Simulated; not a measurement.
# PH (SMILES [PH]): UBLYP/cc-pVDZ

What is the vertical ionisation energy of PH at UBLYP/cc-pVDZ? 

Program for the calculation: unnamed code.

57 further runs of the same task are left out: 57 set aside as unsound or not needed.

**Experimental background.**

The values here are for the free PH radical in the gas phase and its deuterated form PD, all taken from reference works. For the X ³Σ⁻ ground state, an equilibrium P–H bond length of 1.422 Å is tabulated [2]. Rotational analysis of the emission bands of ³¹P²H gives r₀ = 1.429 Å in the same state and 1.461 Å in the excited A ³Π state [3], so the bond lengthens by 0.032 Å on excitation. The r₀ values are effective lengths for the lowest vibrational level and include zero-point motion, which makes them longer than the equilibrium length by roughly 0.01 Å.

The rotational constants B₀, from the electronic emission spectrum, are 8.412 cm⁻¹ (X ³Σ⁻) and 8.025 cm⁻¹ (A ³Π) for ³¹P¹H, and 4.363 and 4.175 cm⁻¹ for the same two states of ³¹P²H [3]. Deuteration nearly halves B₀ because it almost doubles the reduced mass, while the drop from X to A in both isotopologues reflects the longer bond of the excited state. These constants also refer to the lowest vibrational level, and so lie slightly below the equilibrium constants.

The harmonic frequency ωₑ of the ground state is tabulated as 2380 cm⁻¹ [2], but this is an old value, and later measurements give about 2365 cm⁻¹. The electron affinity of the neutral radical is 1.03 eV [1].

Sources

[1] a printed reference work, on molecular dipole moments, polarizabilities and electron affinities
[2] a printed reference work, on ab initio calculations of small molecule properties
[3] a printed reference work, on spectroscopic constants of diatomic molecules

This is context; the session makes no direct comparison.

## (1) The structure to begin with

PH: 2 atoms, total charge 0, spin state triplet. SMILES: `[PH]`. The shape is that of a GFN2-xTB optimisation.

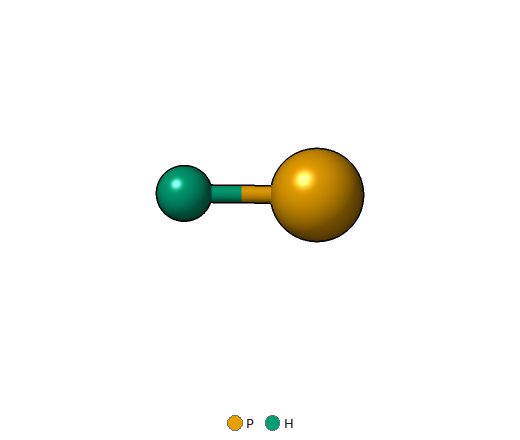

Viewed from a chosen angle; phosphorus amber, hydrogen teal.

## (2) The energy at UBLYP/cc-pVDZ

job.yaml

```yaml
basis:
  gaussian:
    orbitals: cc-pVDZ
crystal:
  periodic: [false, false, false]
  atoms:
    - {symbol: P, position_ang: [0.000000, 0.000000, 0.000000]}
    - {symbol: H, position_ang: [0.000000, 0.000000, 1.399070]}
magnetization:
  spin_polarized: true
  initial_magnetization: 2
hamiltonian:
  xc: {name: BLYP}
accuracy: high
```

Launch:

```
$ dft run job.yaml --threads 1 --pin off --max-ram 2610MiB --events-out events.jsonl --progress --plain --runs-dir runs
```

The program printed:

```text
Warning: RAYON_NUM_THREADS=1 ignored (pool sized by the plan → 1); use --threads N
Functional definition: BLYP
  name "BLYP"
  parameter beta = 0.0042
  parameter a = 0.04918
  parameter b = 0.132
  parameter c = 0.2533
  parameter d = 0.349
  exchange = b88_x(beta = beta)
  correlation = lyp_c(a = a, b = b, c = c, d = d)
414 factors; integrals over basis functions are off by at most 2.8e-9 eV
mean field evaluation 1: about -9302.4925 eV, gradient 6.0e0 eV
mean field evaluation 2: about -9302.6997 eV, gradient 3.6e0 eV
mean field evaluation 4: about -9302.8073 eV, gradient 2.4e-1 eV
mean field evaluation 8: about -9302.8068 eV, gradient 6.1e-3 eV
mean field evaluation 16: about -9302.8068 eV, gradient 8.6e-8 eV
mean field -9302.80675877 eV, -341.8718427158 hartree, gradient 3.8e-8 eV, S^2 2.003931; 0 other end points of the search recorded, 0 dependent functions left out
reference -9302.80679399 eV, -341.8718440101 hartree; 9, 7 occupied and 14, 16 virtual orbitals, 414 factors
Total energy: -9302.80679399 eV, -341.8718440101 hartree
```

Run time: 0.88 s. Hardware: 1 thread of Arm Neoverse V1, shared host.

## (3) The doublet cation, same level

in.yaml

```yaml
crystal:
  periodic: [false, false, false]
  atoms:
    - {symbol: P, position_ang: [0.000000, 0.000000, 0.000000]}
    - {symbol: H, position_ang: [0.000000, 0.000000, 1.399070]}
basis:
  gaussian:
    orbitals: cc-pVDZ
total_charge: 1
magnetization:
  spin_polarized: true
  initial_magnetization: 1
hamiltonian:
  xc: {name: BLYP}
accuracy: high
```

Launch:

```
$ dft run in.yaml --threads 1 --pin off --max-ram 2610MiB --events-out events.jsonl --progress --plain --runs-dir runs
```

The program printed:

```text
Warning: RAYON_NUM_THREADS=1 ignored (pool sized by the plan → 1); use --threads N
Functional definition: BLYP
  name "BLYP"
  parameter beta = 0.0042
  parameter a = 0.04918
  parameter b = 0.132
  parameter c = 0.2533
  parameter d = 0.349
  exchange = b88_x(beta = beta)
  correlation = lyp_c(a = a, b = b, c = c, d = d)
411 factors; integrals over basis functions are off by at most 3.7e-9 eV
mean field evaluation 1: about -9292.2884 eV, gradient 8.4e0 eV
mean field evaluation 2: about -9292.7480 eV, gradient 3.9e0 eV
mean field evaluation 4: about -9292.8752 eV, gradient 2.0e-1 eV
mean field evaluation 8: about -9292.8688 eV, gradient 3.8e-3 eV
mean field evaluation 16: about -9292.8688 eV, gradient 9.0e-8 eV
mean field evaluation 32: about -9291.6369 eV, gradient 5.1e0 eV
mean field -9292.86880256 eV, -341.5066295612 hartree, gradient 7.9e-8 eV, S^2 0.752779; 4 other end points of the search recorded, 0 dependent functions left out
reference -9292.86883532 eV, -341.5066307651 hartree; 8, 7 occupied and 15, 16 virtual orbitals, 411 factors
Total energy: -9292.86883532 eV, -341.5066307651 hartree
```

It took 1.4 s on 1 thread of Arm Neoverse V1, shared host.

## (4) Summary of results

Level: UBLYP/cc-pVDZ.

| quantity | value |
| --- | --- |
| triplet PH: total energy | -341.87184 Eh |
| triplet PH: ⟨S²⟩ | 2.004 |
| doublet cation: total energy | -341.50663 Eh |
| doublet cation: ⟨S²⟩ | 0.753 |
| vertical ionisation energy (to the doublet cation) | 9.938 eV |

**Reading.** The vertical ionisation energy comes to 9.94 eV (229 kcal/mol).
